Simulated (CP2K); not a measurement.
# GFN2-xTB run of SiCl4 (silicon tetrachloride)

Aim: the vertical ionisation energy of SiCl4 (silicon tetrachloride) at GFN2-xTB, from 2 runs. 

The results are computed with CP2K 2026.2.

4 further runs of the same task are left out: 4 that didn't finish.

**What is known from experiment.**

Silicon tetrachloride is a tetrahedral molecule, described here mainly in the gas phase by values compiled in reference works, which serve for orientation rather than as fine tests. The Si–Cl bond length is 202.0 pm [5].

Photoelectron spectroscopy of the valence shell gives an adiabatic ionisation energy of 11.79 ± 0.01 eV for the 1t₁ orbital [1]. The vertical value for the same orbital is 12.12 ± 0.02 eV [1], which is 0.33 eV higher, so the two should not be interchanged in a comparison. Further vertical energies include 13.03 ± 0.03 eV for 3t₂, 15.27 ± 0.01 eV for 2t₂ and 18.10 ± 0.02 eV for 2a₁ [1].

In the core region, the Si 2p binding energy of the gas is 110.3 eV, also from photoelectron spectroscopy [7]. Spin–orbit coupling, absent from a scalar-relativistic calculation, places 2p₃/₂ roughly 0.2 eV below the weighted mean of the Si 2p level and 2p₁/₂ roughly 0.4 eV above it.

The compiled vibrational frequencies, which probably come from Raman spectra of the liquid, are 150 cm⁻¹ for the doubly degenerate bend, 221 cm⁻¹ for the triply degenerate bend and 424 cm⁻¹ for the symmetric stretch [8]. For the triply degenerate stretch the same compilation gives 608 cm⁻¹ [8], an older value that is low beside the usual gas-phase one near 620 cm⁻¹.

The enthalpy of formation of the gas from the elements is tabulated as −657.0 kJ/mol [2] and as −662.75 kJ/mol [3], a difference of 5.75 kJ/mol. An older compiled value at 298.15 K, −150 ± 1 kcal/mol [4], is about 30 to 35 kJ/mol less negative than these, well outside its stated uncertainty, and is doubtful.

The tabulated mean Si–Cl bond energy is 381 kJ/mol [6], which is low beside the mean of roughly 400 kJ/mol that follows from the first two formation enthalpies above. It is also well below the energy needed to remove the first chlorine atom from SiCl₄ and is not to be compared with a calculated first dissociation energy.

Sources

[1] a printed reference work, on photoelectron ionization energies of small inorganic molecules
[2] a printed reference work, on standard thermodynamic data of inorganic and organic substances
[3] a printed reference work, on thermochemical and exergy tables of inorganic chemicals
[4] a printed reference work, on thermodynamic tables of gaseous halides and elements
[5] a printed reference work, on bond lengths and angles of period 3 molecules
[6] a printed reference work, on properties and production of silicon halides
[7] a printed reference work, on core-level binding energies from photoelectron spectroscopy
[8] a printed reference work, on molecular constants of gaseous chlorine compounds

This is context; the session makes no direct comparison.

### 1 The molecule

SiCl4: 5 atoms, total charge 0, spin state singlet. SMILES: `Cl[Si](Cl)(Cl)Cl`. The shape is that of a PBE0-D4/def2-TZVP optimisation.

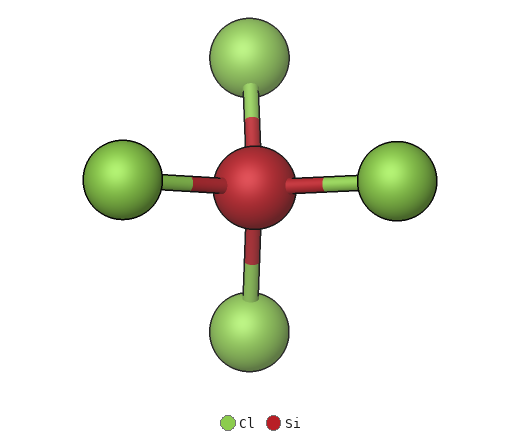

Viewed from a chosen angle; chlorine green, silicon red.

### 2 The energy at GFN2-xTB

The input, qs.inp:

```
&GLOBAL
  PROJECT qs
  RUN_TYPE ENERGY
  PRINT_LEVEL MEDIUM
&END GLOBAL

&FORCE_EVAL
  METHOD QS
  &DFT
    &QS
      METHOD XTB
      EPS_DEFAULT 1.0E-10
      &XTB
        GFN_TYPE TBLITE
        &TBLITE
          METHOD GFN2
        &END TBLITE
        CHECK_ATOMIC_CHARGES F
      &END XTB
    &END QS
    # isolated system
    &POISSON
      PERIODIC NONE
      POISSON_SOLVER ANALYTIC
    &END POISSON
    &SCF
      SCF_GUESS ATOMIC
      EPS_SCF 1.0E-06
      MAX_SCF 150
      ADDED_MOS 8
      &DIAGONALIZATION
        ALGORITHM STANDARD
      &END DIAGONALIZATION
      &MIXING
        METHOD DIRECT_P_MIXING
        ALPHA 0.4
      &END MIXING
    &END SCF
    &PRINT
      &MOMENTS
        PERIODIC F
        REFERENCE COM
        MAX_MOMENT 1
      &END MOMENTS
      &MO ON
        ENERGIES T
        OCCUPATION_NUMBERS T
        NDIGITS 6
        &EACH
          QS_SCF 0
        &END EACH
        ADD_LAST NUMERIC
      &END MO
      &HIRSHFELD OFF
      &END HIRSHFELD
    &END PRINT
  &END DFT
  &SUBSYS
    &CELL
      ABC 14.9 15.1 15.2
      PERIODIC NONE
    &END CELL
    &COORD
      Cl     6.265750     7.109650     9.219200
      Si     7.238350     7.182550     7.448600
      Cl     8.883750     6.011350     7.535000
      Cl     6.016250     6.520350     5.980800
      Cl     7.787650     9.088650     7.059400
    &END COORD
  &END SUBSYS
&END FORCE_EVAL
```

On the command line:

```
$ OMP_NUM_THREADS=1 cp2k.psmp -i qs.inp > qs.out 2>&1
```

What it wrote:

```text
CP2K| version string:                                       CP2K version 2026.2
 CP2K| Input file name                                                    qs.inp

 GLOBAL| Basis set file name                                           BASIS_SET
 GLOBAL| Potential file name                                           POTENTIAL
 GLOBAL| Coordinate file name                                      __STD_INPUT__
 GLOBAL| Method name                                                        CP2K
 GLOBAL| Project name                                                         qs
 GLOBAL| Run type                                                         ENERGY
 GLOBAL| FFT library                                                       FFTW3
 GLOBAL| Diagonalization library                                       ScaLAPACK
 GLOBAL| Global print level                                               MEDIUM
 GLOBAL| Total number of message passing processes                             1
 GLOBAL| Number of threads for this process                                    1
 GLOBAL| CPU model name                                                  UNKNOWN

 CELL| Volume [angstrom^3]:                                          3419.848000
 CELL| Vector a [angstrom]:      14.900     0.000     0.000   |a| =    14.900000
 CELL| Vector b [angstrom]:       0.000    15.100     0.000   |b| =    15.100000
 CELL| Vector c [angstrom]:       0.000     0.000    15.200   |c| =    15.200000
 CELL| Angle (b,c), alpha [degree]:                                    90.000000
 CELL| Angle (a,c), beta  [degree]:                                    90.000000
 CELL| Angle (a,b), gamma [degree]:                                    90.000000
 CELL| Numerically orthorhombic:                                             YES
 CELL| Periodicity                                                          NONE

 GENERATE|  Preliminary Number of Bonds generated:                             0
 GENERATE|  Achieved consistency in connectivity generation.

                  #####   #####        #     #   #     #       #
                 #     # #     #      #    ##### #     #   # #####  ####
                 #     # #           #       #   ###   #       #   #    #
                 #     #  #####     #        #   #  #  #   #   #   ######
                 #   # #       #   #         #   #   # #   #   #   #
                 #    #  #     #  #          #   #  #  # # #   #    #   #
                  #### #  #####  #           #   ###   ##  #   #     ###

                                   GFN2-xTB
                                 Version 0.0

[... 24 lines left out ...]
 xTB| tblite SCC mixer min weight:                                     1.000E+00
 xTB| tblite SCC mixer max weight:                                     1.000E+05
 xTB| tblite SCC mixer weight factor:                                  1.000E-02
[... 104 lines left out ...]
  Step     Update method      Time    Convergence         Total energy    Change
[... 17 lines left out ...]
    17 TBLite/Diag 0.40E+00    0.0     0.00000589       -20.0894548542 -2.51E-10
    18 TBLite/Diag 0.40E+00    0.0     0.00000141       -20.0894548542 -3.82E-12
    19 TBLite/Diag 0.40E+00    0.0     0.00000048       -20.0894548542 -8.99E-13

  *** SCF run converged in    19 steps ***

  Core Hamiltonian energy:                                    -20.14069787453085
  Repulsive potential energy:                                   0.02655978981822
  Electrostatic energy:                                         0.03162930662614
  Self-consistent dispersion energy:                           -0.00694906918943
  Non-self consistent dispersion energy:                        0.00000299306619
  Correction for halogen bonding:                               0.00000000000000
  Electronic entropic energy:                                  -0.00000000000000
  Fermi energy:                                                -0.23106685377077

  Total energy:                                               -20.08945485420973
  Total energy (extrapolated to T->0):                        -20.08945485420973

 MULLIKEN POPULATION ANALYSIS

  # Atom   Element   Kind        Atomic population                    Net charge
       1     Cl         1                 7.140353                     -0.140353
       3     Cl         1                 7.140393                     -0.140393
       4     Cl         1                 7.140384                     -0.140384
       5     Cl         1                 7.140362                     -0.140362
       2     Si         2                 3.438507                      0.561493
 # Total charge                          32.000000                     -0.000000

 TB_DIPOLE| Dipole type                                             non-periodic
 TB_DIPOLE| Ref. Point [Bohr]      13.67849915      13.57297357      14.07581407
 TB_DIPOLE| Moment [a.u.]          -0.00006180       0.00014891       0.00008519
 TB_DIPOLE| Moment [Debye]         -0.00015708       0.00037850       0.00021653
 TB_DIPOLE| Derivative [a.u.]       0.00000000       0.00000000       0.00000000

 MO| EIGENVALUES AND OCCUPATION NUMBERS
 MO|
 MO|  Index      Eigenvalue [a.u.]        Eigenvalue [eV]             Occupation
 MO|      1              -1.105091             -30.071068               2.000000
 MO|      2              -1.075181             -29.257171               2.000000
 MO|      3              -1.075179             -29.257108               2.000000
[... 41 lines of this table left out ...]
 MO|     45               0.722225              19.652755               0.000000
 MO| Sum:                                                              32.000000
 MO| E(Fermi):           -0.231067 a.u.         -6.287649 eV
 MO| Band gap:            0.260174 a.u.          7.079695 eV

 ENERGY| Total FORCE_EVAL ( QS ) energy [hartree]            -20.089454854209727

 MEMORY| Estimated peak process memory [MiB]                                 140

 -------------------------------------------------------------------------------
 ----                             MULTIGRID INFO                            ----
 -------------------------------------------------------------------------------
 total grid count     :           506              cutoff [a.u.]            1.00

 -------------------------------------------------------------------------------
 -                                                                             -
 -                                T I M I N G                                  -
 -                                                                             -
 -------------------------------------------------------------------------------
 SUBROUTINE                       CALLS  ASD         SELF TIME        TOTAL TIME
                                MAXIMUM       AVERAGE  MAXIMUM  AVERAGE  MAXIMUM
 CP2K                                 1  1.0    0.003    0.003    0.045    0.045
 qs_energies                          1  2.0    0.000    0.000    0.038    0.038
 scf_env_do_scf                       1  3.0    0.000    0.000    0.034    0.034
 scf_env_do_scf_inner_loop           19  4.0    0.003    0.003    0.034    0.034
 qs_scf_new_mos                      19  5.0    0.000    0.000    0.025    0.025
 calculate_dm_sparse                 20  6.0    0.000    0.000    0.012    0.012
 cp_dbcsr_plus_fm_fm_t               20  7.0    0.000    0.000    0.012    0.012
 dbcsr_multiply_generic              20  8.0    0.001    0.001    0.009    0.009
 eigensolver                         20  6.0    0.001    0.001    0.007    0.007
 cp_fm_syevd                         20  7.0    0.005    0.005    0.005    0.005
 make_m2s                            40  9.0    0.000    0.000    0.005    0.005
 copy_dbcsr_to_fm                    39  6.4    0.000    0.000    0.004    0.004
 qs_diis_b_step                      18  6.0    0.000    0.000    0.004    0.004
 dbcsr_complete_redistribute         79  8.2    0.002    0.002    0.004    0.004
 qs_ks_update_qs_env                 19  5.0    0.000    0.000    0.004    0.004
 -------------------------------------------------------------------------------

 -------------------------------------------------------------------------------
```

Run time: 0.28 s. Hardware: 1 thread of Arm Neoverse V1, shared host.

(Continued in part 2 of 2.)
